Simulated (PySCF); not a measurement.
# PBE0/cc-pVDZ run of AsF3 (SMILES F[As](F)F)

Aim: the vertical singlet–triplet gap of AsF3 at PBE0/cc-pVDZ, from 2 runs. The job is set up through a Python script.

Program for the calculation: PySCF 2.14.0.

2 further runs of the same task are left out: 2 set aside as unsound or not needed. Runs told in other sessions of the task aren't counted.

**What is known from experiment.**

Arsenic trifluoride is a pyramidal molecule of C₃ᵥ symmetry. The values below are for the gas and are taken from reference works.

The As–F bond length is given as 1.706 Å [8], as 1.710 Å from electron diffraction and microwave work [7], and, in an older value, as 1.712 ± 0.005 Å [9]. The F–As–F angle is given as 95.8° [5], 95.9°, again from electron diffraction and microwave work [7], and 96.2° [6]. These values span 0.006 Å and 0.4°. A rotational constant of 0.1961011 cm⁻¹ is listed [10]; its size matches B, for rotation about an axis perpendicular to the threefold axis. Arsenic and fluorine each have a single stable isotope, so it refers to one isotopologue.

The vibrational frequencies are 738.5 cm⁻¹ for the symmetric stretch ν₁ (A₁), 336.8 cm⁻¹ for the symmetric bend ν₂ (A₁), 698.8 cm⁻¹ for the degenerate stretch ν₃ (E) and 262.0 cm⁻¹ for the degenerate bend ν₄ (E) [4]. Anharmonicity places observed stretching fundamentals below the harmonic frequencies, here by roughly 1%, which is far more than the last quoted digit.

The electric dipole moment is 2.59 ± 0.05 D [3]. In the ultraviolet photoelectron spectrum the first band, assigned to ionisation from an a₁ orbital, has a vertical energy of 13.00 eV [11].

The enthalpy of formation of the gas from the elements is −187.80 kcal/mol at 298 K and −186.82 kcal/mol at 0 K [2]. An older compilation gives −218.3 kcal/mol at 25 °C [1]; this is about 30 kcal/mol more negative than the usual value, near −188 kcal/mol, and is doubtful. Zero-point energy is greater in the molecule than in the elements from which it forms, so a static reaction energy should be more negative than the 0 K enthalpy, by roughly 2 kcal/mol.

Sources

[1] a printed reference work, on standard heats of formation of inorganic compounds
[2] a printed reference work, on standard thermochemical data for arsenic and barium compounds
[3] a printed reference work, on gas-phase electric dipole moments of inorganic molecules
[4] a printed reference work, on vibrational frequencies of pyramidal inorganic molecules and ions
[5] a printed reference work, on bond angles and electron pair repulsion in molecules
[6] a printed reference work, on shapes of AB3 molecules and bond angles
[7] a printed reference work, on gas-phase structures of small inorganic molecules
[8] a printed reference work, on bond lengths and angles of gas-phase molecules
[9] a printed reference work, on bonding and structure of organoarsenic and organoantimony compounds
[10] a printed reference work, on rotational constants and geometries of four-atomic molecules
[11] a printed reference work, on ultraviolet photoelectron ionization energies of small molecules

This is context; the session makes no direct comparison.

## 1. The molecule

AsF3: 4 atoms, total charge 0, spin state singlet. SMILES: `F[As](F)F`. Geometry: a GFN2-xTB relaxation, a rough one for these elements and not checked as a minimum.

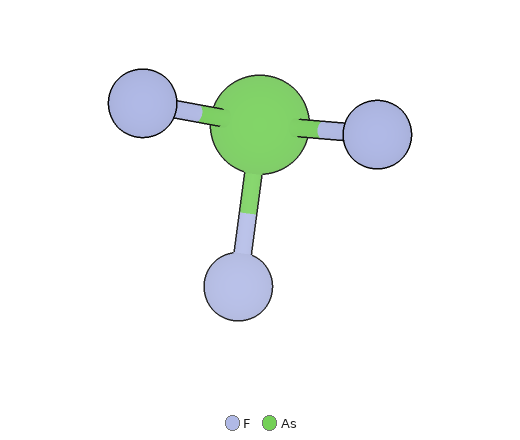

Viewed from a chosen angle; fluorine light blue, arsenic green.

## 2. The energy at PBE0/cc-pVDZ

run.py reads:

```python
from pyscf import gto, dft

mol = gto.M(
    atom='F -0.422490 0.400770 1.336680; As -0.493240 -0.488210 -0.134190; F 1.191490 -0.833320 -0.106760; F -0.275770 0.920760 -1.095730',
    spin=0,
    max_memory=1860,
    basis='cc-pvdz',
    verbose=3,
)

ks = dft.RKS(mol, xc='pbe0')
ks.conv_tol = 1e-10
ks.grids.level = 5
ks.kernel()
if not ks.converged:
    ks = ks.newton().run(ks.mo_coeff, ks.mo_occ)

energy = ks.e_tot
print('Final energy', energy)
```

Started as:

```console
$ OMP_NUM_THREADS=1 python run.py
```

The log of the run:

```text
converged SCF energy = -2534.89279349785
Final energy -2534.892793497849
```

Run time: 10 s. Hardware: 1 thread of Arm Neoverse V2, shared host; peak memory 0.36 GiB.

## 3. The triplet at the same level

calc.py reads:

```python
from pyscf import gto, dft

mol = gto.Mole()
mol.atom = '''
F   -0.422490   0.400770   1.336680
As  -0.493240  -0.488210  -0.134190
F    1.191490  -0.833320  -0.106760
F   -0.275770   0.920760  -1.095730
'''
mol.verbose = 3
mol.max_memory = 1860
mol.basis = 'cc-pvdz'
mol.spin = 2
mol.charge = 0
mol.build()

myscf = dft.UKS(mol)
myscf.xc = 'pbe0'
myscf.grids.level = 5
myscf.conv_tol = 1e-10
myscf.kernel()
if not myscf.converged:
    myscf = myscf.newton().run(myscf.mo_coeff, myscf.mo_occ)

energy = myscf.e_tot
print('Final energy', energy)
```

Started as:

```console
$ OMP_NUM_THREADS=1 python calc.py
```

The log of the run:

```text
WARN: HOMO -0.057404185526262 >= LUMO -0.362714399189976

WARN: HOMO -0.164052245966874 >= LUMO -0.261198491890994

WARN: HOMO -0.141913334353098 >= LUMO -0.272315229157654

WARN: HOMO -0.140869084547639 >= LUMO -0.26042803353257

WARN: HOMO -0.141621089345409 >= LUMO -0.259616099980306

WARN: HOMO -0.141559623145399 >= LUMO -0.258772308984959

WARN: HOMO -0.141413737569245 >= LUMO -0.258401684101305

WARN: HOMO -0.141439409505704 >= LUMO -0.258350179060451

WARN: HOMO -0.141523765837617 >= LUMO -0.258424361649587

WARN: HOMO -0.141505762698149 >= LUMO -0.258407896405918

WARN: HOMO -0.141504278436441 >= LUMO -0.258407919699152

WARN: HOMO -0.141507198404669 >= LUMO -0.258408942402583

WARN: HOMO -0.141520913790377 >= LUMO -0.258412550878701

WARN: HOMO -0.141593338394628 >= LUMO -0.258409481634334

WARN: HOMO -0.141564745553298 >= LUMO -0.258409338696991

WARN: HOMO -0.141620418831489 >= LUMO -0.258409484703304

WARN: HOMO -0.141593046519084 >= LUMO -0.258411879722566

WARN: HOMO -0.141531118359279 >= LUMO -0.258413170374376

WARN: HOMO -0.14154796205499 >= LUMO -0.258410388089594

WARN: HOMO -0.141505685860424 >= LUMO -0.258411043841762

WARN: HOMO -0.141527520573316 >= LUMO -0.258411204120174

WARN: HOMO -0.141522176248885 >= LUMO -0.258410853718558

WARN: HOMO -0.141522723810753 >= LUMO -0.258411000714853

converged SCF energy = -2534.66975598433  <S^2> = 2.005442  2S+1 = 3.0036258
Final energy -2534.669755984327
```

Run time: 35 s. Hardware: 1 thread of Arm Neoverse V2, shared host; peak memory 0.38 GiB.

## 4. Outcome

Level: PBE0/cc-pVDZ.

| quantity | value |
| --- | --- |
| singlet: total energy | -2534.89279 Eh |
| singlet: dipole moment | 2.87 D |
| singlet: HOMO energy | -9.79 eV |
| singlet: LUMO energy | -0.87 eV |
| singlet: HOMO–LUMO gap | 8.92 eV |
| triplet: total energy | -2534.66976 Eh |
| triplet: dipole moment | 2.50 D |
| triplet: HOMO energy (highest over α and β) | -3.85 eV |
| triplet: ⟨S²⟩ | 2.005 |
| vertical energy of the triplet above the singlet | 6.069 eV |

**Reading.** At this shape the triplet lies 6.07 eV (140 kcal/mol) above the singlet.
